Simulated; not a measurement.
**As2 (SMILES [As]#[As]) at B3LYP/def2-TZVPPD**

Aim: the vertical electron affinity of As2 at B3LYP/def2-TZVPPD, from 2 runs. 

The calculation is run with an electronic-structure code.

13 further runs of the same task are left out: 13 set aside as unsound or not needed.

**What is known from experiment.**

The values describe the free arsenic dimer and come from reference works. For the ground state, X ¹Σg⁺, the compiled equilibrium bond length is 2.103 Å [1] and the compiled harmonic frequency ωe is 429.6 cm⁻¹ [1]. Both refer to the minimum of the potential curve, so a computed bond length and harmonic frequency can be set directly beside them.

The dissociation energy is given as 3.96 eV [1], 91 kcal/mol [3] and 91.6 kcal/mol [4], the last being an old compiled value. The three agree to within 1 kcal/mol, but reference works often draw on the same measurements, so this need not be independent confirmation. The energy is that of breaking the whole triple bond, and the separated atoms have to be computed in their spin-polarised quartet ground state.

The first ionisation potential is compiled as 9.69 eV [2]. It is a difference in total energy between cation and molecule, not an orbital energy.

The enthalpy of formation of the gas from the elements is listed as 53.30 kcal/mol at 0 K [5] and 53.1 kcal/mol at 298.15 K [5]. These are old values and later evaluations are lower, so neither is a sound benchmark. The comparison would also test the description of solid arsenic, the reference state, as much as that of the molecule.

Sources

[1] a printed reference work, on molecular orbitals and spectroscopic parameters of dimers
[2] a printed reference work, on ionic radii, ionisation potentials and electron affinities
[3] a printed reference work, on polar covalent bond energies of small molecules
[4] a printed reference work, on covalent bond energies and electronegativity of elements
[5] a printed reference work, on standard thermochemical data for arsenic and barium compounds

The runs below aren't set against these values.

**1. The system as given**

As2: 2 atoms, total charge 0, spin state singlet. As SMILES, `[As]#[As]`. The coordinates come from a PBE0-D4/def2-TZVP relaxation.

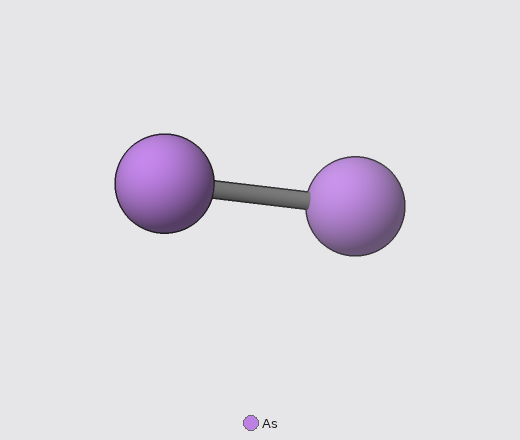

The structure, seen from a chosen angle (arsenic purple).

**2. The energy at B3LYP/def2-TZVPPD**

The input, job.yaml:

```yaml
basis:
  gaussian: {orbitals: def2-TZVPPD.json}
crystal:
  periodic: [false, false, false]
  atoms:
    - {symbol: As, position_ang: [0.000000, -0.000000, 0.002480]}
    - {symbol: As, position_ang: [-0.000000, 0.000000, 2.091490]}
hamiltonian: {xc: {name: B3LYP}}
accuracy: high
output: {orbitals: {seedname: orbitals}}
```

The basis set def2-TZVPPD is read from a file made from the Basis Set Exchange's data (not shown).

Command:

```console
$ dft run job.yaml --threads 1 --pin off --max-ram 3480MiB --events-out events.jsonl --progress --plain --runs-dir runs
```

Output:

```text
Warning: RAYON_NUM_THREADS=1 ignored (pool sized by the plan → 1); use --threads N
Functional definition: B3LYP
  name "B3LYP"
  parameter a0 = 0.2
  parameter ax = 0.72
  parameter ac = 0.81
  exchange = (1 - a0 - ax)*slater_x + ax*b88_x + a0*exact_x
  correlation = (1 - ac)*vwn_rpa_c + ac*lyp_c
1359 factors; integrals over basis functions are off by at most 4.7e-9 eV
mean field evaluation 1: about -121684.7225 eV, gradient 1.6e1 eV
mean field evaluation 2: about -121684.8983 eV, gradient 1.1e1 eV
mean field evaluation 4: about -121685.1292 eV, gradient 2.8e-1 eV
mean field evaluation 8: about -121685.1625 eV, gradient 3.0e-3 eV
mean field evaluation 16: about -121685.1625 eV, gradient 3.8e-8 eV
mean field -121685.16254378 eV, -4471.8472423183 hartree, gradient 5.5e-9 eV, S^2 0.000000; 0 other end points of the search recorded, 0 dependent functions left out
reference -121685.16257038 eV, -4471.8472432959 hartree; 33, 33 occupied and 75, 75 virtual orbitals, 1359 factors
Total energy: -121685.16257038 eV, -4471.8472432959 hartree
```

Wall time 6.3 s (1 thread of Arm Neoverse V2, shared host); peak memory 0.29 GiB.

**3. The doublet anion, same level**

The input, molecule.yaml:

```yaml
crystal:
  periodic: [false, false, false]
  atoms:
    - {symbol: As, position_ang: [0.000000, -0.000000, 0.002480]}
    - {symbol: As, position_ang: [-0.000000, 0.000000, 2.091490]}
basis:
  gaussian:
    orbitals: def2-TZVPPD.json
total_charge: -1
magnetization:
  spin_polarized: true
  initial_magnetization: 1
hamiltonian:
  xc: {name: B3LYP}
accuracy: high
output: {orbitals: {seedname: orbitals}}
```

The basis set def2-TZVPPD is read from a file made from the Basis Set Exchange's data (not shown).

Command:

```console
$ dft run molecule.yaml --threads 1 --pin off --max-ram 3480MiB --events-out events.jsonl --progress --plain --runs-dir runs
```

Output:

```text
Warning: RAYON_NUM_THREADS=1 ignored (pool sized by the plan → 1); use --threads N
Functional definition: B3LYP
  name "B3LYP"
  parameter a0 = 0.2
  parameter ax = 0.72
  parameter ac = 0.81
  exchange = (1 - a0 - ax)*slater_x + ax*b88_x + a0*exact_x
  correlation = (1 - ac)*vwn_rpa_c + ac*lyp_c
1359 factors; integrals over basis functions are off by at most 4.7e-9 eV
mean field evaluation 1: about -121685.2061 eV, gradient 1.8e1 eV
mean field evaluation 2: about -121685.0803 eV, gradient 2.0e1 eV
mean field evaluation 4: about -121685.7357 eV, gradient 5.0e-1 eV
mean field evaluation 8: about -121685.7722 eV, gradient 4.7e-3 eV
mean field evaluation 16: about -121685.7722 eV, gradient 2.1e-6 eV
mean field evaluation 32: about -121685.6723 eV, gradient 3.2e0 eV
mean field -121685.77217951 eV, -4471.8696460182 hartree, gradient 1.6e-8 eV, S^2 0.753365; 2 other end points of the search recorded, 0 dependent functions left out
reference -121685.77220533 eV, -4471.8696469671 hartree; 34, 33 occupied and 74, 75 virtual orbitals, 1359 factors
Total energy: -121685.77220533 eV, -4471.8696469671 hartree
```

It took 16 s on 1 thread of Arm Neoverse V2, shared host; peak memory 0.43 GiB.

**4. Results**

At B3LYP/def2-TZVPPD:

```
                                         quantity           value
                        singlet As2: total energy  -4471.84724 Eh
                         singlet As2: HOMO energy        -7.24 eV
                         singlet As2: LUMO energy        -2.83 eV
                       singlet As2: HOMO–LUMO gap         4.42 eV
                      doublet anion: total energy  -4471.86965 Eh
doublet anion: HOMO energy (highest over α and β)         1.56 eV
 doublet anion: LUMO energy (lowest over α and β)         2.84 eV
                              doublet anion: ⟨S²⟩           0.753
vertical electron affinity (to the doublet anion)        0.610 eV
```

At fixed nuclei the extra electron is bound by 0.61 eV (14.1 kcal/mol). The HOMO (doublet anion) lies at positive energy, 1.56 eV; only total energies tell whether the electron is bound.
